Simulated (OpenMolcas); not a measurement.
# SiH (SMILES [SiH]): levels of theory compared

Wanted: a comparison of 3 runs (UHF/6-311G, UPBE0/6-311G, ROCCSD(T)/6-311G) of SiH. 

The results are computed with OpenMolcas 26.06.

1 further run of the same task is left out (set aside as unsound or not needed).

**What is known from experiment.**

Silylidyne, SiH: measured properties of the free radical

All values refer to the gas-phase diatomic molecule and, apart from the plasma measurement, describe its ground state. All are taken from reference works.

Electronic spectroscopy gives the rotational constant of the X ²Π state, B_e = 7.500 cm⁻¹ [5]. For ²⁸SiH this constant corresponds to the compiled bond lengths, which are 1.520 Å [2] and 1.521 Å [3].

For the vibration, molecular spectroscopy gives a harmonic wavenumber ω_e of 2045 cm⁻¹ for ²⁸SiH [4], while another compilation has 2041.8 cm⁻¹ [2]. Both are harmonic constants, so they compare directly with a calculated harmonic frequency and not with an anharmonic fundamental.

Laser-induced fluorescence detects the radical in silane or disilane plasmas, where it is excited from X ²Π to A ²Δ at 413 nm [6]. This corresponds to a photon energy of about 3.0 eV.

The compiled dissociation energy D₀ is 3.06 eV [4]. It is counted from the lowest vibrational level, so a well depth calculated without zero-point energy should be larger by roughly 0.13 eV, which far exceeds the last digit quoted.

Compiled thermochemical data give an enthalpy of formation from the elements of 376.6 ± 8.4 kJ/mol at 298 K [1]. That uncertainty, nearly 0.1 eV, limits how closely the value can test a calculated energy.

Sources

[1] a printed reference work, on enthalpies of formation of free radicals
[2] a printed reference work, on ab initio calculations of small molecule properties
[3] a printed reference work, on bond force constants and lengths of diatomic molecules
[4] a printed reference work, on spectroscopic constants of diatomic molecules
[5] a printed reference work, on spectroscopic constants of diatomic molecules
[6] a printed reference work, on laser-induced fluorescence detection of plasma species

The runs below aren't set against these values.

**1. The molecule**

SiH has 2 atoms, charge 0, and is taken as a doublet. SMILES: `[SiH]`. The Si1–H2 distance was set to 2.298 Å, away from the relaxed value.

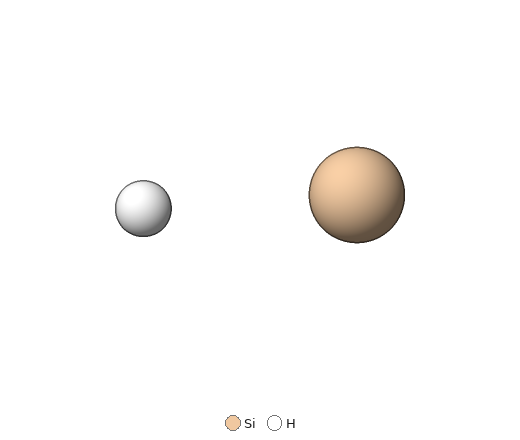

Viewed from a chosen angle; silicon light orange, hydrogen white.

**2. A single-point energy at UHF/6-311G (run 1)**

Contents of mol.input:

```
>>> EXPORT MOLCAS_PRINT=2

&GATEWAY
  BasLib=$CurrDir
  Coord
  2
  angstrom
  Si       0.000000       0.000000      -0.773460
  H        0.000000       0.000000       1.524140
  Basis=6-311G
  Group=NoSym

&SEWARD

&SCF
  UHF
  Spin=2
  Thresholds=1e-10 1e-07 1e-07 1e-05
  PrOrbitals=1 1
```

The basis set 6-311G is read from a file made from the Basis Set Exchange's data (not shown).

Launch:

```
export MOLCAS_MEM=1860
pymolcas mol.input > mol.log
```

Output:

```text
--- Start Module: gateway ---
[...]
--- Stop Module: gateway /rc=_RC_ALL_IS_WELL_ ---
--- Start Module: seward ---
[...]
      Basis functions           24
--- Stop Module: seward /rc=_RC_ALL_IS_WELL_ ---
--- Start Module: scf ---
[...]
       Convergence after  30 Iterations
[...]
::    Total SCF energy                               -289.3641890597
[...]
      Total spin, S                                     0.7281732747
[...]
      Total electronic charge=   15.000000
      Total            charge=   -0.000000
[...]
      Dipole Moment (debye):
      Origin of the operator (angstrom)=    0.0000    0.0000   -0.6936
                   X= -6.9296E-16               Y=  1.1423E-15               Z= -9.9684E-01           Total=  9.9684E-01
      Quadrupole Moment (debye*angstrom):
[...]
--- Stop Module: scf /rc=_RC_ALL_IS_WELL_ ---
[...]
```

Wall time 1.8 s (1 thread of Intel Xeon Platinum 8488C (Sapphire Rapids), shared host); peak memory 0.37 GiB.

**3. A single-point energy at UPBE0/6-311G (run 2)**

Contents of mol.input:

```
&GATEWAY
BasLib
$CurrDir
Coord
2
angstrom
Si       0.000000       0.000000      -0.773460
H        0.000000       0.000000       1.524140
Basis
6-311G
Group
NoSym
&SEWARD
GridInput
Grid=UltraFine
End of Grid
&SCF
UHF
Spin
2
KSDFT
PBE0
Thresholds
1e-10 1e-07 1e-07 1e-05
PrOrbitals
1 1
```

The basis set 6-311G is read from a file made from the Basis Set Exchange's data (not shown).

Launch:

```
export MOLCAS_MEM=1860
pymolcas mol.input > mol.log
```

Output:

```text
--- Start Module: gateway ---
[...]
--- Stop Module: gateway /rc=_RC_ALL_IS_WELL_ ---
--- Start Module: seward ---
[...]
      Basis functions           24
--- Stop Module: seward /rc=_RC_ALL_IS_WELL_ ---
--- Start Module: scf ---
[...]
       Convergence after  13 Iterations
[...]
::    Total KS-DFT energy                            -289.7984711783
[...]
      Total spin, S                                     0.5181020699
[...]
      Total electronic charge=   15.000000
      Total            charge=   -0.000000
[...]
      Dipole Moment (debye):
      Origin of the operator (angstrom)=    0.0000    0.0000   -0.6936
                   X=  1.4248E-16               Y= -5.7091E-17               Z= -1.7824E+00           Total=  1.7824E+00
      Quadrupole Moment (debye*angstrom):
[...]
--- Stop Module: scf /rc=_RC_ALL_IS_WELL_ ---
[...]
```

Run time: 3.6 s. Hardware: 1 thread of Intel Xeon Platinum 8488C (Sapphire Rapids), shared host; peak memory 0.37 GiB.

**4. A single-point energy at ROCCSD(T)/6-311G (run 3)**

Contents of mol.inp:

```
&GATEWAY
 BasLib = $CurrDir
 Coord
 2
 angstrom
 Si       0.000000       0.000000      -0.773460
 H        0.000000       0.000000       1.524140
 Basis = 6-311G
 Group = NoSym

&SEWARD

&SCF
 UHF
 Spin = 2
 Thresholds = 1e-10 1e-07 1e-07 1e-05
 PrOrbitals = 1 1

&RASSCF
 FileOrb = $Project.UnaOrb
 Spin = 2
 Nactel = 1 0 0
 Inactive = 7
 Ras2 = 1
 OutOrbitals = Canonical
 OrbListing = Nothing

&MOTRA
 JobIph
 Frozen = 5

&CCSDT
 CCT
 Triples = 3
 Iterations = 80
 Accuracy = 1e-08
 Extrapolation = 5 4
```

The basis set 6-311G is read from a file made from the Basis Set Exchange's data (not shown).

Launch:

```
export MOLCAS_MEM=1860
pymolcas mol.inp > mol.log
```

Output:

```text
--- Start Module: gateway ---
[...]
--- Stop Module: gateway /rc=_RC_ALL_IS_WELL_ ---
[...]
      Basis functions           24
[...]
       Convergence after  30 Iterations
[...]
::    Total SCF energy                               -289.3641890597
[...]
      Total spin, S                                     0.7281732747
[...]
      Number of active orbitals                  1
[...]
      Spin quantum number                      0.5
[...]
      Active orbitals                            1
[...]
      Number of CSFs                             1
[...]
      Number of root(s) required                 1
[...]
      Convergence after 10 iterations
[...]
      printout of CI-coefficients larger than  0.05 for root  1
      energy=    -289.351228
      conf/sym  1     Coeff  Weight
             1  u   1.00000 1.00000
      Natural orbitals and occupation numbers for root  1
      sym 1:   1.000000
      ************************************************************************************************************************
      *                                                    Final results                                                     *
[...]
::    RASSCF root number  1 Total energy:   -289.35122795
[...]
      Total electronic charge=   15.000000
      Total            charge=   -0.000000
[...]
      Dipole Moment (debye):
      Origin of the operator (angstrom)=    0.0000    0.0000   -0.6936
                   X=  1.0023E-07               Y= -5.9760E-08               Z= -2.4687E+00           Total=  2.4687E+00
      Quadrupole Moment (debye*angstrom):
[...]
--- Start Module: motra ---
[...]
      *** WARNING: Default frozen orbitals is overwritten by user input.
      *** Default values:   2
[...]
--- Stop Module: motra /rc=_RC_ALL_IS_WELL_ ---
--- Start Module: ccsdt ---
[...]
      Convergence after                    25  Iterations
      Total energy (diff) :    -289.41818659       0.00000000
[...]
 METHOD                       : CCSD+T(CCSD)+<T3(1)WT1>+<T3(1)UT2> = CCSD(T)
[...]
       CCSD     =      -289.4181865877376
[...]
--- Stop Module: ccsdt /rc=_RC_ALL_IS_WELL_ ---
[...]
```

It took 3.3 s on 1 thread of Intel Xeon Platinum 8488C (Sapphire Rapids), shared host; peak memory 0.37 GiB.

**5. Overview of the runs**

| run | level | integration grid | frozen core orbitals | energy (Eh) | dipole moment (D) | HOMO energy (eV) | LUMO energy (eV) | wall time |
| --- | --- | --- | --- | --- | --- | --- | --- | --- |
| 1 | UHF/6-311G | – | – | -289.364189 | 1.00 | -8.35 | -0.52 | 1.8 s |
| 2 | UPBE0/6-311G | UltraFine | – | -289.798471 | 1.78 | -5.95 | -3.80 | 3.6 s |
| 3 | ROCCSD(T)/6-311G | – | 5 | -289.419199 | – | – | – | 3.3 s |

**6. Summary of results**

| quantity | value |
| --- | --- |
| run 3: total energy | -289.41920 Eh |
| run 3: (T) correction | -1.01 mEh |

**Reading.** Spin contamination of the reference: run 1 ⟨S²⟩ = 1.26. All runs together took 8.7 s, the longest 3.6 s.
